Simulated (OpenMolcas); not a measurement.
**SnCl4 (tin tetrachloride) at MP2/ANO-RCC-VDZP (DKH4)**

Aim: the energy change on altering one bond length of SnCl4 (tin tetrachloride) at MP2/ANO-RCC-VDZP (DKH4), from 2 runs. 

The results are computed with OpenMolcas 26.06.

**What is known from experiment.**

Photoelectron spectroscopy of the gas gives a vertical ionisation energy of 12.13 ± 0.02 eV for the 1t₁ orbital, which is a chlorine lone-pair level by symmetry, and an adiabatic value of 11.88 ± 0.05 eV [1]. The vertical energies of the deeper 2t₂ and 2a₁ orbitals are 14.29 ± 0.01 and 17.36 ± 0.05 eV [1]. The vertical values correspond to a cation held at the geometry of the neutral molecule, the adiabatic one to a relaxed cation.

Vibrational spectroscopy of the gas places the symmetric stretch ν₁ (A₁) at 369.1 cm⁻¹ and the antisymmetric stretch ν₃ (F₂) at 408.2 cm⁻¹, with the bends ν₂ (E) at 95.2 cm⁻¹ and ν₄ (F₂) at 126.1 cm⁻¹ [4]. Anharmonicity puts observed stretching fundamentals slightly below harmonic wavenumbers. The choice of chlorine isotope matters more: only chlorine moves in ν₁, so replacing all ³⁵Cl by ³⁷Cl lowers it by about 10 cm⁻¹.

Gas-phase structural work gives an Sn–Cl bond length of 2.281 Å [2], which fixes the whole geometry of the tetrahedral molecule. Vibrational averaging tends to make a measured bond length slightly longer than the equilibrium distance found by minimising the energy.

Compiled thermochemistry gives a standard enthalpy of formation from the elements of −471.5 kJ/mol [3]. This refers to the gaseous molecule and not to the liquid, the usual form of the compound at room temperature, whose enthalpy of formation is more negative.

Sources

[1] a printed reference work, on photoelectron ionization energies of small inorganic molecules
[2] a printed reference work, on bond lengths and angles of gas-phase molecules
[3] a printed reference work, on standard thermochemical data of inorganic compounds
[4] a printed reference work, on vibrational frequencies of tetrahedral halogeno compounds

This is context; the session makes no direct comparison.

**1. The system as given**

SnCl4 has 5 atoms, charge 0, and is taken as a singlet. SMILES: `[Cl][Sn]([Cl])([Cl])[Cl]`. Geometry: a GFN2-xTB relaxation, a rough one for these elements and not checked as a minimum.

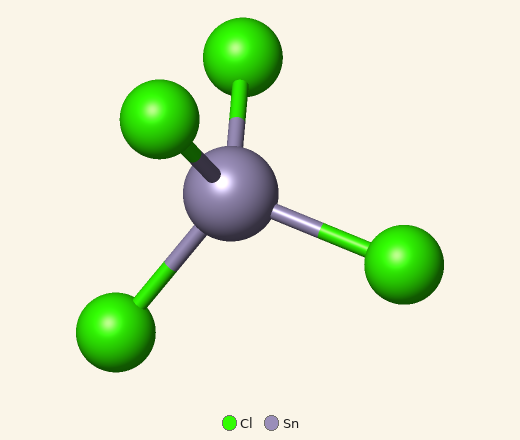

Viewed from a chosen angle; chlorine green, tin purple.

**2. Energy and gradient at MP2/ANO-RCC-VDZP (DKH4)**

The input, job.input:

```
&GATEWAY
Coord
5
angstrom
Cl      -1.109120      -0.162470       2.025240
Sn      -0.000560      -0.000790      -0.001920
Cl       1.923730      -1.289290       0.068230
Cl      -1.380640      -0.757650      -1.700180
Cl       0.566590       2.210200      -0.391380
Basis
ANO-RCC-VDZP
Group
NoSym
&SEWARD
Relativistic
R04O02
Expert
&SCF
PrOrbitals
1 1
&MBPT2
Frozen
38
Grdt
&ALASKA
```

Launch:

```sh
$ export MOLCAS_MEM=1860
$ pymolcas job.input > job.log
```

Output:

```text
--- Start Module: gateway ---
[...]
--- Stop Module: gateway /rc=_RC_ALL_IS_WELL_ ---
[...]
 ###    WARNING:  EXPERT option is ON!                                       ###
 ###############################################################################
               SEWARD will generate:
[...]
      Basis functions          115
[...]
       Convergence after  11 Iterations
[...]
::    Total SCF energy                              -8017.7577985068
[...]
      Total spin, S                                     0.0000000000
[...]
      Total electronic charge=  118.000000
      Total            charge=   -0.000000
[...]
--- Start Module: mbpt2 ---
[...]
WARNING!
Default frozen orbitals as non valence orbitals is overwritten by user input.
Default values:  38
[...]
       Reference weight ( Cref**2 )         =        0.74487
::    Total MBPT2 energy                            -8018.7240223689
[...]
      Dipole Moment (debye):
      Origin of the operator (angstrom)=   -0.0002   -0.0003   -0.0006
                   X= -7.2214E-03               Y= -3.9876E-03               Z= -1.7204E-02           Total=  1.9079E-02
      Quadrupole Moment (debye*angstrom):
[...]
      Total MBPT2 calculations                          13.39     15.62
--- Stop Module: mbpt2 /rc=_RC_ALL_IS_WELL_ ---
[...]
--- Start Module: alaska ---
[...]
 *              Molecular gradients               *
 **************************************************
  Irreducible representation: a
 ------------------------------------------------------------------------------------------
                              X                       Y                       Z
 ------------------------------------------------------------------------------------------
  CL1              -2.51902392558634E-03   -3.18154408538440E-04    4.70444816679816E-03
  SN2              -2.67516351464022E-04    1.09058650289581E-04   -3.25907205720566E-04
  CL3               4.67927080877217E-03   -3.07469290024898E-03    2.47115017983246E-04
  CL4              -3.17447313337027E-03   -1.70299315209377E-03   -3.83969151168628E-03
  CL5               1.28174260167846E-03    4.98678181050849E-03   -7.85964467704403E-04
 ------------------------------------------------------------------------------------------
--- Stop Module: alaska /rc=_RC_ALL_IS_WELL_ ---
[...]
```

It took 4 min on 1 thread of Arm Neoverse V1, shared host; peak memory 0.77 GiB.

**3. The distorted shape**

The input, job.inp:

```
* Cl4Sn MP2
>>> EXPORT MOLCAS_PRINT=2
&GATEWAY
Coord
5
angstrom
Cl      -1.676265      -2.373442       2.414697
Sn      -0.567705      -2.211762       0.387537
Cl       1.356585      -3.500262       0.457687
Cl      -1.947785      -2.968622      -1.310723
Cl       0.566590       2.210200      -0.391380
Basis = ANO-RCC-VDZP
Group = NoSym
&SEWARD
Relativistic = R04O02
Expert
&SCF
PrOrbitals = 1 1
&MBPT2
Frozen = 38
Grdt
&ALASKA
```

Launch:

```sh
$ export MOLCAS_MEM=1860
$ pymolcas job.inp > job.log
```

Output:

```text
--- Start Module: gateway ---
[...]
--- Stop Module: gateway /rc=_RC_ALL_IS_WELL_ ---
[...]
 ###    WARNING:  EXPERT option is ON!                                       ###
 ###############################################################################
               SEWARD will generate:
[...]
      Basis functions          115
[...]
       Convergence after  16 Iterations
[...]
::    Total SCF energy                              -8017.5656835198
[...]
      Total spin, S                                     0.0000000000
[...]
      Total electronic charge=  118.000000
      Total            charge=   -0.000000
[...]
--- Start Module: mbpt2 ---
[...]
WARNING!
Default frozen orbitals as non valence orbitals is overwritten by user input.
Default values:  38
[...]
       Reference weight ( Cref**2 )         =        0.68383
::    Total MBPT2 energy                            -8018.5714925916
[...]
      Dipole Moment (debye):
      Origin of the operator (angstrom)=   -0.4910   -1.9136    0.3364
                   X=  7.0494E-01               Y=  2.7748E+00               Z= -5.0100E-01           Total=  2.9064E+00
      Quadrupole Moment (debye*angstrom):
[...]
      Total MBPT2 calculations                          14.74     17.07
--- Stop Module: mbpt2 /rc=_RC_ALL_IS_WELL_ ---
[...]
--- Start Module: alaska ---
[...]
 *              Molecular gradients               *
 **************************************************
  Irreducible representation: a
 ------------------------------------------------------------------------------------------
                              X                       Y                       Z
 ------------------------------------------------------------------------------------------
  CL1               5.27736230299070E-03    4.39296798337052E-03   -8.49673881162971E-03
  SN2              -7.12760630101794E-03   -2.66637292932224E-02    4.56907400801665E-03
  CL3              -6.27980288818719E-03    8.65382255081926E-03   -8.84690710324598E-04
  CL4               6.37891099647447E-03    6.79110835838870E-03    6.01134837270934E-03
  CL5               1.75113588983677E-03    6.82583040064699E-03   -1.19899285908298E-03
 ------------------------------------------------------------------------------------------
--- Stop Module: alaska /rc=_RC_ALL_IS_WELL_ ---
[...]
```

Wall time 3.4 min (1 thread of Arm Neoverse V1, shared host); peak memory 0.77 GiB.

**4. What came out**

At MP2/ANO-RCC-VDZP (DKH4), 38 core orbitals frozen:

| quantity | value |
| --- | --- |
| first shape: total energy | -8018.72402 Eh |
| first shape: dipole moment (mean-field density) | 0.02 D |
| first shape: HOMO energy (Hartree–Fock orbitals) | -13.33 eV |
| first shape: LUMO energy (Hartree–Fock orbitals) | -0.17 eV |
| first shape: HOMO–LUMO gap (Hartree–Fock orbitals) | 13.15 eV |
| first shape: correlation energy (38 core orbitals frozen) | -966.2 mEh |
| first shape: largest force on an atom | 0.288 eV/Å |
| distorted shape: total energy | -8018.57149 Eh |
| distorted shape: dipole moment (mean-field density) | 9.56 D |
| distorted shape: HOMO energy (Hartree–Fock orbitals) | -8.97 eV |
| distorted shape: LUMO energy (Hartree–Fock orbitals) | -4.83 eV |
| distorted shape: HOMO–LUMO gap (Hartree–Fock orbitals) | 4.14 eV |
| distorted shape: correlation energy (38 core orbitals frozen) | -1005.8 mEh |
| distorted shape: largest force on an atom | 1.439 eV/Å |
| energy change with the Sn2–Cl5 bond stretched from 2.316 to 4.631 Å | 4.151 eV |

One bond (distorted shape) is far stretched, which a spin-restricted single reference describes badly; perturbation theory on it can break down and give far too much correlation. With the Sn2–Cl5 bond stretched from 2.316 to 4.631 Å the energy rises by 4.15 eV (96 kcal/mol). The first shape isn't relaxed at this level, so the change isn't measured from a minimum. A restricted reference can't describe the breaking bond well at this length. The largest force (first shape) is 0.29 eV/Å: the shape isn't a stationary point for this species at this level. Mulliken charges (distorted shape) of the mean-field density run from -0.54 on Cl5 to +1.44 on Sn2.
